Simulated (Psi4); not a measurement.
# One shape, several levels: ClF (chlorine monofluoride)

Aim: a comparison of 6 runs (HF/STO-3G, wB97X-D/jun-cc-pVTZ, MP2/jun-cc-pVDZ, SCS(N)-MP2/6-311++G(3df,3pd), CCSD/pcseg-1) of ClF (chlorine monofluoride). 

The calculation is run with Psi4 1.11.

2 further runs of the same task are left out: 1 that didn't finish, 1 set aside as unsound or not needed.

**What is known from experiment.**

These values for the free ClF molecule come from reference works and suit a general check of a calculation better than a fine test.

The equilibrium Cl–F distance is given as $1.63$ Å [4], and a second compilation has $1.6281$ Å [5]. The two agree on rounding, and the equilibrium distance can be set directly beside a computed energy minimum.

For the bond dissociation energy, the compiled values are $61.0$ kcal/mol at 298 K [1], $60.5$ kcal/mol [2] and $60.3$ kcal/mol [3], a span of $0.7$ kcal/mol. A static bond energy computed without spin-orbit coupling lies above the 0 K dissociation energy by roughly 2 kcal/mol, about half of it zero-point energy and half the spin-orbit lowering of the free atoms, while the 298 K enthalpy is itself roughly 1 kcal/mol above the 0 K value.

The formation enthalpies agree less well. At 298 K one compilation gives $-13.5$ kcal/mol [10] and another $-50.3$ kJ/mol [11], or about $-12$ kcal/mol; an old value for 0 K is $-12.12 \pm 0.6$ kcal/mol [9]. The quantity hardly changes between these temperatures, so all three can be compared. Taken with the well-known enthalpies of the free atoms, the 298 K bond energy implies about $-13$ kcal/mol, which favours the more negative figure; the other two are doubtful.

The dipole moment is $0.88$ D [4] or $0.89$ D [6], which tests the magnitude of a computed dipole to about a hundredth of a debye.

The quadrupole coupling constant $eqQ$ of $^{35}$Cl is $-146.0$ MHz [8], and the same magnitude appears unsigned in another compilation [7]. A computed field gradient at chlorine must first be converted with a nuclear quadrupole moment, whose adopted value affects the comparison.

Sources

[1] a printed reference work, on bond dissociation energies of gaseous molecules
[2] a printed reference work, on bond properties of heteronuclear diatomic molecules
[3] a printed reference work, on bond lengths and energies of heteronuclear diatomics
[4] a printed reference work, on bond lengths and dipole moments of small molecules
[5] a printed reference work, on bond force constants and lengths of diatomic molecules
[6] a printed reference work, on preparation and properties of halogen fluorides
[7] a printed reference work, on nuclear quadrupole coupling in diatomic halides
[8] a printed reference work, on nuclear quadrupole coupling constants in molecules
[9] a printed reference work, on enthalpies of formation of small gas molecules
[10] a printed reference work, on thermodynamic properties of gaseous interhalogen compounds
[11] a printed reference work, on standard thermodynamic properties of inorganic substances

This is context; the session makes no direct comparison.

## 1. The molecule

ClF: 2 atoms, total charge 0, spin state singlet. As SMILES, `FCl`. Geometry: relaxed at GFN2-xTB.

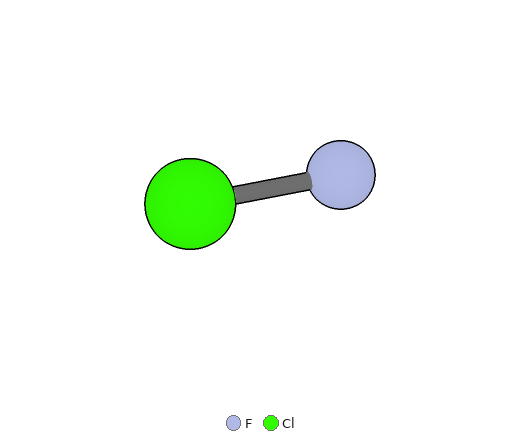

Viewed from a chosen angle; fluorine light blue, chlorine green.

## 2. Energy and forces at HF/STO-3G (run 1)

The input, input.inp:

```
memory 1600 mb

molecule {
  F      0.00000000     0.00000000     0.00000000
  Cl     0.00000000     0.00000000     3.17899177
  units au
  symmetry c1
}

set {
  basis STO-3G
  reference rhf
  puream true
  e_convergence 1e-09
  d_convergence 1e-08
  scf_type pk
}

e_tot, wfn = gradient('scf', return_wfn=True)
oeprop(wfn, 'WIBERG_LOWDIN_INDICES', 'QUADRUPOLE', 'MAYER_INDICES')
print_variables()
```

On the command line:

```sh
$ psi4 input.inp input.out -n 1
```

input.out:

```text
[...]
  Running in c1 symmetry.
[...]
  Nuclear repulsion =   48.128466844064846
[...]
  Multiplicity = 1
[...]
  Nalpha       = 13
  Nbeta        = 13
[...]
    Number of basis functions: 14
[...]
   @RHF iter   1:  -552.51685813333097   -6.35896e-01   8.81325e-03 ADIIS/DIIS
[...]
   @RHF iter   7:  -552.53230789922986   -4.54747e-13   1.31947e-09 DIIS
[...]
    Orbital Energies [Eh]
    ---------------------
    Doubly Occupied:
       1A   -103.770326     2A    -26.075411     3A    -10.448472
       4A     -7.893378     5A     -7.886705     6A     -7.886705
       7A     -1.554867     8A     -0.996745     9A     -0.604693
      10A     -0.604693    11A     -0.543110    12A     -0.416767
      13A     -0.416767
[...]
  @RHF Final Energy:  -552.53230789922986
   => Energetics <=
    Nuclear Repulsion Energy =             48.1284668440648460
    One-Electron Energy =                -863.1242706102473221
    Two-Electron Energy =                 262.4634958669525986
    Total Energy =                       -552.5323078992298633
[...]
  -Total Gradient:
     Atom            X                  Y                   Z
    ------   -----------------  -----------------  -----------------
       1        0.000000000000    -0.000000000000    -0.003692234240
       2       -0.000000000000     0.000000000000     0.003692234244
[...]
 Multipole Moments:
 ------------------------------------------------------------------------------------
     Multipole            Electronic (a.u.)      Nuclear  (a.u.)        Total (a.u.)
 ------------------------------------------------------------------------------------
 L = 1.  Multiply by 2.5417464519 to convert [e a0] to [Debye]
 Dipole X            :          0.0000000            0.0000000            0.0000000
 Dipole Y            :          0.0000000            0.0000000            0.0000000
 Dipole Z            :         -0.7143708            0.4861613           -0.2282095
 Magnitude           :                                                    0.2282095
 L = 2.  Multiply by 1.3450342976 to convert [e a0^2] to [Debye ang]
 Quadrupole XX       :        -11.5767482            0.0000000          -11.5767482
 Quadrupole XY       :         -0.0000000            0.0000000           -0.0000000
[...]
```

Wall time 1.1 s (1 thread of INTEL XEON PLATINUM 8581C at 2.30GHz (Emerald Rapids), shared host); peak memory 0.18 GiB.

## 3. A single-point energy at wB97X-D/jun-cc-pVTZ (DKH3, density fitting) (run 2)

The input, calc.inp:

```
memory 1600 mb

molecule system {
  0 1
  F      0.00000000     0.00000000     0.00000000
  Cl     0.00000000     0.00000000     3.17899177
  units bohr
  symmetry c1
}

set scf_type df
set relativistic dkh
set dkh_order 3

energy('wb97x-d/jun-cc-pVTZ')
```

On the command line:

```sh
$ psi4 calc.inp calc.out -n 1
```

calc.out:

```text
[...]
  Running in c1 symmetry.
[...]
  Nuclear repulsion =   48.128466844064846
[...]
  Multiplicity = 1
[...]
  Nalpha       = 13
  Nbeta        = 13
[...]
    Number of basis functions: 82
[...]
   @DF-RKS iter   1:  -561.24258699876623   -2.73565e-01   3.44557e-03 DIIS/ADIIS
[...]
   @DF-RKS iter   8:  -561.26655242856930   -8.31858e-09   4.23713e-07 DIIS
[...]
    Orbital Energies [Eh]
    ---------------------
    Doubly Occupied:
       1A   -102.193943     2A    -24.888594     3A     -9.738329
       4A     -7.441341     5A     -7.423361     6A     -7.423361
       7A     -1.337149     8A     -0.946576     9A     -0.619004
      10A     -0.573493    11A     -0.573493    12A     -0.426135
      13A     -0.426135
[...]
  @DF-RKS Final Energy:  -561.26655242856930
   => Energetics <=
    Nuclear Repulsion Energy =             48.1284668440648460
    One-Electron Energy =                -871.4700722140134985
    Two-Electron Energy =                 290.1415719525081158
    DFT Exchange-Correlation Energy =     -28.0665118886999387
    Empirical Dispersion Energy =          -0.0000071224288580
    VV10 Nonlocal Energy =                  0.0000000000000000
    Total Energy =                       -561.2665524285692982
[...]
 Multipole Moments:
 ------------------------------------------------------------------------------------
     Multipole            Electronic (a.u.)      Nuclear  (a.u.)        Total (a.u.)
 ------------------------------------------------------------------------------------
 L = 1.  Multiply by 2.5417464519 to convert [e a0] to [Debye]
 Dipole X            :         -0.0000000            0.0000000           -0.0000000
 Dipole Y            :         -0.0000000            0.0000000           -0.0000000
 Dipole Z            :         -0.0834504            0.4861613            0.4027109
 Magnitude           :                                                    0.4027109
[...]
```

It took 2.5 s on 1 thread of INTEL XEON PLATINUM 8581C at 2.30GHz (Emerald Rapids), shared host; peak memory 0.43 GiB.

## 4. A single-point energy at wB97X-D/jun-cc-pVTZ (density fitting) (run 3)

The input, clf.xyz:

```xyz
2
ClF
F      0.000000     0.000000     0.000000
Cl     0.000000     0.000000     1.682250
```

The input, run_ase.py:

```python
import numpy as np
from ase.calculators.psi4 import Psi4
from ase.io import read

mol = read('clf.xyz')
calc = Psi4(atoms=mol, method='wb97x-d', basis='jun-cc-pVTZ', memory='1600MB', num_threads=1, charge=0, multiplicity=1, label='clf', reference='rks')
calc.psi4.set_options({'scf_type': 'df'})
mol.calc = calc

print(f'energy: {mol.get_potential_energy():.6f} eV')
```

On the command line:

```sh
$ python run_ase.py
```

clf.dat:

```text
[...]
  Running in c1 symmetry.
[...]
  Nuclear repulsion =   48.128466775158280
[...]
  Multiplicity = 1
[...]
  Nalpha       = 13
  Nbeta        = 13
[...]
    Number of basis functions: 82
[...]
   @DF-RKS iter   1:  -559.96258307386790   -2.66731e-01   3.35827e-03 DIIS/ADIIS
[...]
   @DF-RKS iter   8:  -559.98606860284917   -7.74548e-09   4.15755e-07 DIIS
[...]
    Orbital Energies [Eh]
    ---------------------
    Doubly Occupied:
       1A   -101.821731     2A    -24.869573     3A     -9.674659
       4A     -7.428821     5A     -7.410867     6A     -7.410867
       7A     -1.334898     8A     -0.941720     9A     -0.619345
      10A     -0.574216    11A     -0.574216    12A     -0.426605
      13A     -0.426605
[...]
  @DF-RKS Final Energy:  -559.98606860284917
   => Energetics <=
    Nuclear Repulsion Energy =             48.1284667751582802
    One-Electron Energy =                -869.9236991806660626
    Two-Electron Energy =                 289.8459352552166024
    DFT Exchange-Correlation Energy =     -28.0367643301291096
    Empirical Dispersion Energy =          -0.0000071224289192
    VV10 Nonlocal Energy =                  0.0000000000000000
    Total Energy =                       -559.9860686028491727
[...]
 Multipole Moments:
 ------------------------------------------------------------------------------------
     Multipole            Electronic (a.u.)      Nuclear  (a.u.)        Total (a.u.)
 ------------------------------------------------------------------------------------
 L = 1.  Multiply by 2.5417464519 to convert [e a0] to [Debye]
 Dipole X            :         -0.0000000            0.0000000           -0.0000000
 Dipole Y            :         -0.0000000            0.0000000           -0.0000000
 Dipole Z            :         -0.0870624            0.4861613            0.3990989
 Magnitude           :                                                    0.3990989
[...]
```

On the terminal:

```text
energy: -15237.997081 eV
```

It took 2.5 s on 1 thread of INTEL XEON PLATINUM 8581C at 2.30GHz (Emerald Rapids), shared host; peak memory 0.47 GiB.

Runs 4 to 5 aren't shown in full; the table further down has their settings and results.

## 5. A single-point energy at CCSD/pcseg-1 (run 6)

The input, clf.json:

```json
{
  "schema_name": "qcschema_input",
  "schema_version": 1,
  "molecule": {
    "schema_name": "qcschema_molecule",
    "schema_version": 2,
    "symbols": ["F", "Cl"],
    "geometry": [0.0, 0.0, 0.0, 0.0, 0.0, 3.17899177],
    "molecular_charge": 0,
    "molecular_multiplicity": 1,
    "fix_symmetry": "c1"
  },
  "driver": "energy",
  "model": {
    "method": "ccsd",
    "basis": "pcseg-1"
  },
  "keywords": {
    "puream": true,
    "e_convergence": 1e-09,
    "d_convergence": 1e-08,
    "scf_type": "pk",
    "num_frozen_docc": 6
  }
}
```

On the command line:

```sh
$ psi4 --qcschema clf.json -n 1 --memory 1600MB
```

stdout:

```text
[...]
  Running in c1 symmetry.
[...]
  Nuclear repulsion =   48.128466844064846
[...]
  Multiplicity = 1
[...]
  Nalpha       = 13
  Nbeta        = 13
[...]
    Number of basis functions: 32
[...]
   @RHF iter   1:  -558.75122735606544   -3.81627e-01   6.80656e-03 ADIIS/DIIS
[...]
   @RHF iter  10:  -558.77265403607782   -3.41061e-12   5.63323e-09 DIIS
[...]
    Orbital Energies [Eh]
    ---------------------
    Doubly Occupied:
       1A   -104.910789     2A    -26.334679     3A    -10.643500
       4A     -8.124125     5A     -8.118357     6A     -8.118357
       7A     -1.629759     8A     -1.108484     9A     -0.717003
      10A     -0.717003    11A     -0.685051    12A     -0.503371
      13A     -0.503371
[...]
  @RHF Final Energy:  -558.77265403607782
   => Energetics <=
    Nuclear Repulsion Energy =             48.1284668440648460
    One-Electron Energy =                -869.5745467667518369
    Two-Electron Energy =                 262.6734258866091523
    Total Energy =                       -558.7726540360778245
[...]
 Multipole Moments:
 ------------------------------------------------------------------------------------
     Multipole            Electronic (a.u.)      Nuclear  (a.u.)        Total (a.u.)
 ------------------------------------------------------------------------------------
 L = 1.  Multiply by 2.5417464519 to convert [e a0] to [Debye]
 Dipole X            :         -0.0000000            0.0000000           -0.0000000
 Dipole Y            :         -0.0000000            0.0000000           -0.0000000
 Dipole Z            :          0.1347953            0.4861613            0.6209566
 Magnitude           :                                                    0.6209566
[...]
      * MP2 total energy                      = -559.098132258095916
[...]
      * CCSD total energy                     = -559.111805039029036
[...]
```

The result, in JSON:

```text
{
 "driver": "energy",
 "model": {
  "method": "ccsd",
  "basis": "pcseg-1"
 },
 "success": true,
 "return_result": -559.111805039029,
 "properties": {
  "calcinfo_nbasis": 32,
  "calcinfo_nmo": 32,
  "calcinfo_nalpha": 13,
  "calcinfo_nbeta": 13,
  "calcinfo_natom": 2,
  "nuclear_repulsion_energy": 48.128466844064846,
  "return_energy": -559.111805039029,
  "scf_one_electron_energy": -869.5745467667518,
  "scf_two_electron_energy": 262.67342588660915,
  "scf_dipole_moment": [-4.2299880890866224e-15, -1.2520125710526707e-15, 0.6209566102261941],
  "scf_total_energy": -558.7726540360778,
  "scf_iterations": 10,
  "mp2_same_spin_correlation_energy": -0.0868394444795699,
  "mp2_opposite_spin_correlation_energy": -0.23863877753817456,
  "mp2_singles_energy": -1.493927136335348e-29,
  "mp2_doubles_energy": -0.32547822201774446,
  "mp2_correlation_energy": -0.32547822201774446,
  "mp2_total_energy": -559.0981322580959,
  "ccsd_same_spin_correlation_energy": -0.07709572528070341,
  "ccsd_opposite_spin_correlation_energy": -0.2620552776701158,
  "ccsd_singles_energy": 0.0,
  "ccsd_doubles_energy": -0.33915100295081924,
  "ccsd_correlation_energy": -0.3391510029508192,
  "ccsd_total_energy": -559.111805039029,
  "ccsd_iterations": 15
 }
}
```

It took 1.9 s on 1 thread of INTEL XEON PLATINUM 8581C at 2.30GHz (Emerald Rapids), shared host; peak memory 0.19 GiB.

## 6. Overview of the runs

```csv
run,level,task,integrals,energy (Eh),HOMO energy (eV),LUMO energy (eV),HOMO–LUMO gap (eV),wall time
1,HF/STO-3G,gradient,pk,-552.532308,-11.34,6.19,17.53,1.1 s
2,"wB97X-D/jun-cc-pVTZ (DKH3, density fitting)",energy,df,-561.266552,-11.60,-1.79,9.81,2.5 s
3,wB97X-D/jun-cc-pVTZ (density fitting),energy,df,-559.986069,-11.61,-1.79,9.82,2.5 s
4,"MP2/jun-cc-pVDZ (density fitting, density fitting for correlation, C-PCM methanol)",energy,df,-559.188077,-13.57,0.72,14.29,1.7 s
5,"SCS(N)-MP2/6-311++G(3df,3pd)",energy,pk,-559.086175,-13.64,0.67,14.31,2.4 s
6,CCSD/pcseg-1,energy,pk,-559.111805,-13.70,1.04,14.73,1.9 s
```

## 7. Outcome

| quantity | value |
| --- | --- |
| run 6: total energy | -559.11181 Eh |
| run 6: HOMO energy (Hartree–Fock orbitals) | -13.70 eV |
| run 6: LUMO energy (Hartree–Fock orbitals) | 1.04 eV |
| run 6: HOMO–LUMO gap (Hartree–Fock orbitals) | 14.73 eV |
| run 6: correlation energy (6 core orbitals frozen) | -339.2 mEh |
| run 6: T1 diagnostic | 0.011 |

What this shows: Over runs 1, 2, 3 the dipole moment (its size) runs from 0.58 D (HF/STO-3G) to 1.02 D (wB97X-D/jun-cc-pVTZ). The two ends differ in method and basis and Hamiltonian. The two dipoles point in opposite directions. Over runs 1, 2, 3 the HOMO–LUMO gap runs from 9.81 eV (wB97X-D/jun-cc-pVTZ) to 17.53 eV (HF/STO-3G). Some runs of one species differ in core potentials or relativity; totals across that change don't compare. In run 1 the basis is minimal, so the values are rough. All runs together took 12 s, the longest 2.5 s.
